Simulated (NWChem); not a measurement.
# One shape, several levels: HI (hydrogen iodide)

Wanted: a comparison of 6 runs (HF/def2-SVP, CAM-B3LYP/def2-SVP, PBE0/3-21G, BLYP/def2-TZVPPD, M06-L/def2-TZVPPD, TPSS/def2-TZVPPD) of HI (hydrogen iodide). 

The results are computed with NWChem 7.3.0.

**What is known from experiment.**

Hydrogen iodide is a heteronuclear diatomic molecule, described here as a gas by values taken from reference works.

The equilibrium H–I distance from microwave spectroscopy is $1.6090$ Å [9]. Other compilations give $1.608$ Å for the vapour [8] and $1.61$ Å, the latter resting mainly on molecular spectroscopy [7].

Infrared spectroscopy of the vapour places the H–I stretch at $2230\ \mathrm{cm^{-1}}$ [8]. The harmonic stretching constant, from a compilation of 1950, is $2309.53\ \mathrm{cm^{-1}}$ [15]. These are different quantities: anharmonicity puts the observed transition about $80\ \mathrm{cm^{-1}}$ below the harmonic constant, and it is the latter that corresponds to a frequency obtained from the curvature of the potential at its minimum.

For dissociation into gaseous hydrogen and iodine atoms at $298$ K, compiled thermochemical data give $71.3\ \mathrm{kcal\,mol^{-1}}$ [1]. A bond enthalpy at the same temperature, compiled from spectroscopic or mass-spectrometric work, is $71.4 \pm 0.2\ \mathrm{kcal\,mol^{-1}}$ [2], and a further tabulated bond energy is $70.5\ \mathrm{kcal\,mol^{-1}}$ [3]. Relative to a static well depth computed without spin–orbit coupling, the dissociation enthalpy at $298$ K is lowered by roughly $7\ \mathrm{kcal\,mol^{-1}}$ through the spin–orbit stabilisation of the free iodine atom and by roughly $3\ \mathrm{kcal\,mol^{-1}}$ through zero-point motion, while thermal terms raise it by roughly $1\ \mathrm{kcal\,mol^{-1}}$.

The enthalpy of formation of the gas from the elements, with solid iodine as the reference state, is positive. Values at $298$ K are $25.94\ \mathrm{kJ\,mol^{-1}}$ [4] and $25.9\ \mathrm{kJ\,mol^{-1}}$ [5]; another compilation gives a standard value of $26.50 \pm 0.1\ \mathrm{kJ\,mol^{-1}}$ [6]. The difference of about $0.6\ \mathrm{kJ\,mol^{-1}}$ exceeds the uncertainty quoted with the last figure, which is the one to prefer; the two lower values are outdated.

The electric dipole moment is small, with listed magnitudes of $0.45$ D [10] and $0.44$ D [12]. A value in SI units, $1.47 \times 10^{-30}\ \mathrm{C\,m}$ [11], also corresponds to $0.44$ D.

The mean polarisability, expressed as a volume, is $5.45$ Å$^3$ in one compilation [11] and $5.40$ Å$^3$ in an older one [13]. Molar refraction gives $5.12$ Å$^3$ [14], an older value that is somewhat low.

In the deuterated molecule DI, the nuclear quadrupole coupling of $^{127}\mathrm{I}$ has an absolute value of $1823$ MHz [16].

Sources

[1] a printed reference work, on bond dissociation energies of gaseous molecules
[2] a printed reference work, on ionic radii and diatomic bond strengths tables
[3] a printed reference work, on bond properties of heteronuclear diatomic molecules
[4] a printed reference work, on standard thermodynamic data of elements and compounds
[5] a printed reference work, on standard enthalpies of formation of common compounds
[6] a printed reference work, on standard thermodynamic data of inorganic substances
[7] a printed reference work, on bond energies and bond lengths of simple molecules
[8] a printed reference work, on XH stretching frequencies of simple hydrides
[9] a printed reference work, on bond lengths and angles of gas-phase inorganic molecules
[10] a printed reference work, on molecular shape, bond polarity and dipole moments
[11] a printed reference work, on molecular dipole moments, polarizabilities and electron affinities
[12] a printed reference work, on bond lengths and dipole moments of small molecules
[13] a printed reference work, on heats of formation and intermolecular forces of molecules
[14] a printed reference work, on dipole moments and polarizabilities of small molecules
[15] a printed reference work, on vibrational spectra and constants of diatomic molecules
[16] a printed reference work, on nuclear quadrupole coupling in diatomic halides

This is context; the session makes no direct comparison.

## 1. The structure to begin with

HI has 2 atoms, charge 0, and is taken as a singlet. As SMILES, `I`. The coordinates come from a PBE0-D4/def2-TZVP relaxation.

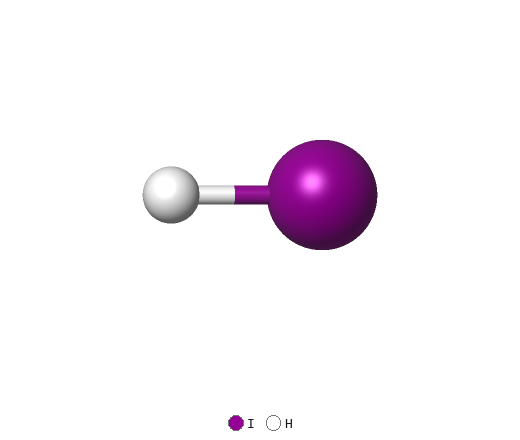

Viewed from a chosen angle; iodine purple, hydrogen white.

## 2. Energy and forces at HF/def2-SVP (core potential) (run 1)

a.xyz reads:

```xyz
2

I     -0.683900     0.245800    -0.346200
H      0.683900    -0.245800     0.346200
```

a.nw reads:

```
start a
memory 2200 mb
geometry noautosym nocenter noautoz
load a.xyz
end
basis spherical bse
* library def2-SVP
end
ecp bse
I library def2-SVP
end
scf
thresh 1e-08
maxiter 80
print low
end
task scf gradient
```

Run with:

```
$ nwchem a.nw > a.out
```

Log:

```text
[...]
  functions       =    31
[...]
  wavefunction    = RHF
[...]
         Total SCF energy =   -297.231525789943
      One-electron energy =   -534.502177223873
      Two-electron energy =    229.053399674138
 Nuclear repulsion energy =      8.217251759792
        Time for solution =      1.4s
[...]
                         RHF ENERGY GRADIENTS
    atom               coordinates                        gradient
                 x          y          z           x          y          z
   1 I      -1.292384   0.464495  -0.654223   -0.002926   0.001052  -0.001481
   2 H       1.292384  -0.464495   0.654223    0.002926  -0.001052   0.001481
 Task  times  cpu:        1.6s     wall:        1.6s
 Total times  cpu:        1.6s     wall:        1.6s
```

Run time: 2.2 s. Hardware: 1 thread of Intel Xeon 6975P-C (Granite Rapids), shared host; peak memory 0.099 GiB.

## 3. Energy and gradient at CAM-B3LYP/def2-SVP (core potential) (run 2)

hi.xyz reads:

```xyz
2
HI CAM-B3LYP
I     -0.683900     0.245800    -0.346200
H      0.683900    -0.245800     0.346200
```

run.py reads:

```python
from ase.io import read
from ase.calculators.nwchem import NWChem

system = read('hi.xyz')

calc = NWChem(
    label='hi',
    theory='dft',
    memory='2200 mb',
    basis='def2-SVP',
    basispar='spherical bse',
    dft={'xc': 'xcamb88 1.00 lyp 0.81 vwn_5 0.19 hfexch 1.00', 'cam': '0.33 cam_alpha 0.19 cam_beta 0.46', 'mult': '1', 'grid': 'xfine', 'convergence': 'energy 1e-08', 'direct': None, 'iterations': '100', 'mulliken': None},
    **{'ecp bse': {'I library': 'def2-SVP'}},
)
system.calc = calc

forces = system.get_forces()
print(f"energy = {system.get_potential_energy():.6f} eV")
print("forces (eV/A):")
for s, f in zip(system.symbols, forces):
    print(f"{s:2s} {f[0]:10.5f} {f[1]:10.5f} {f[2]:10.5f}")
print("dipole (e A):", system.get_dipole_moment().round(4))
```

Run with:

```
$ export ASE_NWCHEM_COMMAND="nwchem PREFIX.nwi > PREFIX.nwo"
$ python run.py
```

Log:

```text
energy = -8117.084361 eV
forces (eV/A):
I    -0.10948    0.03934   -0.05543
H     0.10948   -0.03934    0.05543
dipole (e A): [ 0.1113 -0.04    0.0563]
```

The calculator wrote hi.nwi:

```
title "hi"

permanent_dir hi

scratch_dir hi

start hi

geometry units angstrom nocenter noautosym noautoz
  I  -6.8389999999999995e-01 2.4579999999999999e-01 -3.4620000000000001e-01
  H  6.8389999999999995e-01 -2.4579999999999999e-01 3.4620000000000001e-01
end

memory 2200 mb

basis spherical bse noprint
   * library def2-SVP
end

dft
  xc xcamb88 1.00 lyp 0.81 vwn_5 0.19 hfexch 1.00
  cam 0.33 cam_alpha 0.19 cam_beta 0.46
  mult 1
  grid xfine
  convergence energy 1e-08
  direct
  iterations 100
  mulliken
end
ecp bse
  I library def2-SVP
end

task dft gradient
```

hi.nwo:

```text
Northwest Computational Chemistry Package (NWChem) 7.3.0
             --------------------------------------------------------

           Job information
           ---------------

    nwchem branch   = 7.3.0
    use scalapack   = T
    input           = hi.nwi
    prefix          = hi.
    data base       = hi/hi.db
    status          = startup
    nproc           =        1

           Memory information
           ------------------

    heap     =     72089598 doubles =      550.0 Mbytes
    stack    =     72089595 doubles =      550.0 Mbytes
    global   =    144179200 doubles =     1100.0 Mbytes (distinct from heap & stack)
    total    =    288358393 doubles =     2200.0 Mbytes
    verify   = yes
    hardfail = no

[... 77 lines left out ...]
  convergence criterion.
[... 45 lines left out ...]
          Spatial weights used:  Erf1
[... 72 lines left out ...]
         Total DFT energy =     -298.297350737656
[... 3 lines left out ...]
 Nuclear repulsion energy =        8.217251759792
[... 297 lines left out ...]
          Convergence on gradient requested:  5.00D-04
[... 31 lines left out ...]
          total energy or number of iterations.
[... 24 lines left out ...]
                                        hi

  charge          =   0.00
  wavefunction    = closed shell

  int_init: cando_txs set to always be  F
  intd_init: cando_txs set to always be  F

                         DFT ENERGY GRADIENTS

    atom               coordinates                        gradient
                 x          y          z           x          y          z
   1 I      -1.292384   0.464495  -0.654223    0.002129  -0.000765   0.001078
   2 H       1.292384  -0.464495   0.654223   -0.002129   0.000765  -0.001078

                 ----------------------------------------
                 |  Time  |  1-e(secs)   |  2-e(secs)   |
                 ----------------------------------------
                 |  CPU   |       0.00   |       0.19   |
                 ----------------------------------------
                 |  WALL  |       0.00   |       0.19   |
                 ----------------------------------------

 Task  times  cpu:        2.7s     wall:        2.7s
 Total times  cpu:        2.8s     wall:        2.8s
```

Wall time 3.9 s (1 thread of Intel Xeon 6975P-C (Granite Rapids), shared host); peak memory 0.13 GiB.

Runs 3 to 5 aren't shown in full; the table further down has their settings and results.

## 4. Energy and forces at TPSS/def2-TZVPPD (core potential) (run 6)

hi.nw reads:

```
echo
start hi
title "HI gradient"
memory stack 880 mb heap 220 mb global 1100 mb
charge 0

geometry units angstrom noautosym nocenter noautoz
  I    -0.683900    0.245800   -0.346200
  H     0.683900   -0.245800    0.346200
end

basis spherical bse
  * library def2-TZVPPD
end

ecp bse
  I library def2-TZVPPD
end

dft
  xc xtpss03 ctpss03
  grid xfine
  convergence energy 1e-08
  maxiter 100
  mulliken
  noprint "final vectors analysis"
end

task dft gradient
```

Run with:

```
$ nwchem hi.nw > hi.out
```

Log:

```text
[...]
          Wavefunction type:  closed shell.
          No. of atoms     :     2
          No. of electrons :    26
[...]
          Charge           :     0
          Spin multiplicity:     1
[...]
          AO basis - number of functions:    76
[...]
              XC Information
              --------------
                  TPSS metaGGA Exchange Functional  1.000
             TPSS03 metaGGA Correlation Functional  1.000
[...]
 d= 0,ls=0.0,diis     1   -298.1773305469 -3.06D+02  9.28D-03  1.77D-01     1.7
[...]
 d= 0,ls=0.0,diis     8   -298.1978959962  3.33D-09  1.78D-06  4.92D-08    10.8
         Total DFT energy =     -298.197895996249
      One electron energy =     -534.643156385433
           Coulomb energy =      250.672044271280
    Exchange-Corr. energy =      -22.444035641888
 Nuclear repulsion energy =        8.217251759792
[...]
      Total Density - Mulliken Population Analysis
     ---------------------------------------------
    Atom       Charge   Shell Charges
 -----------   ------   -------------------------------------------------------
    1 I   25    25.07   0.19 -0.78  1.62  0.98  1.16  0.80  0.01 -0.49  6.44  1.41  2.74  0.94  0.02  9.17  0.82  0.04 -0.00  0.00  0.01
    2 H    1     0.93   0.22  0.53  0.11  0.00  0.04  0.02  0.00
[...]
  wavefunction    = closed shell
                         DFT ENERGY GRADIENTS
    atom               coordinates                        gradient
                 x          y          z           x          y          z
   1 I      -1.292384   0.464495  -0.654223    0.002457  -0.000883   0.001244
   2 H       1.292384  -0.464495   0.654223   -0.002457   0.000883  -0.001244
[...]
```

Run time: 15 s. Hardware: 1 thread of Intel Xeon 6975P-C (Granite Rapids), shared host; peak memory 0.13 GiB.

## 5. The series

```
run                                level  iteration cap  module   energy (Eh)  largest force (eV/Å)  wall time
  1         HF/def2-SVP (core potential)             80     scf   -297.231526                 0.177      2.2 s
  2  CAM-B3LYP/def2-SVP (core potential)            100     dft   -298.297351                 0.129      3.9 s
  3                           PBE0/3-21G            100     dft  -6890.178063                 0.883        2 s
  4    BLYP/def2-TZVPPD (core potential)            100     dft   -298.251356                 0.352       12 s
  5   M06-L/def2-TZVPPD (core potential)            100     dft   -298.477662                 0.081       20 s
  6    TPSS/def2-TZVPPD (core potential)            100     dft   -298.197896                 0.149       15 s
```

## 6. Outcome

| quantity | value |
| --- | --- |
| run 6: total energy | -298.19790 Eh |
| run 6: dipole moment | 0.40 D |
| run 6: largest force on an atom | 0.149 eV/Å |

**Reading.** Over runs 2, 3, 4, 5, 6 the dipole moment (its size) runs from 0.36 D (M06-L/def2-TZVPPD) to 1.00 D (PBE0/3-21G). The two ends differ in method and basis and core potential. Over runs 2, 3, 4, 5 the HOMO–LUMO gap runs from 4.87 eV (BLYP/def2-TZVPPD) to 9.53 eV (CAM-B3LYP/def2-SVP). The two ends differ in method and basis. Totals of different functionals can't be ranked against each other. Some runs of one species differ in core potentials or relativity; totals across that change don't compare. In run 3 relativity is left out where basis or elements ask for it. All runs together took 54 s, the longest 20 s.
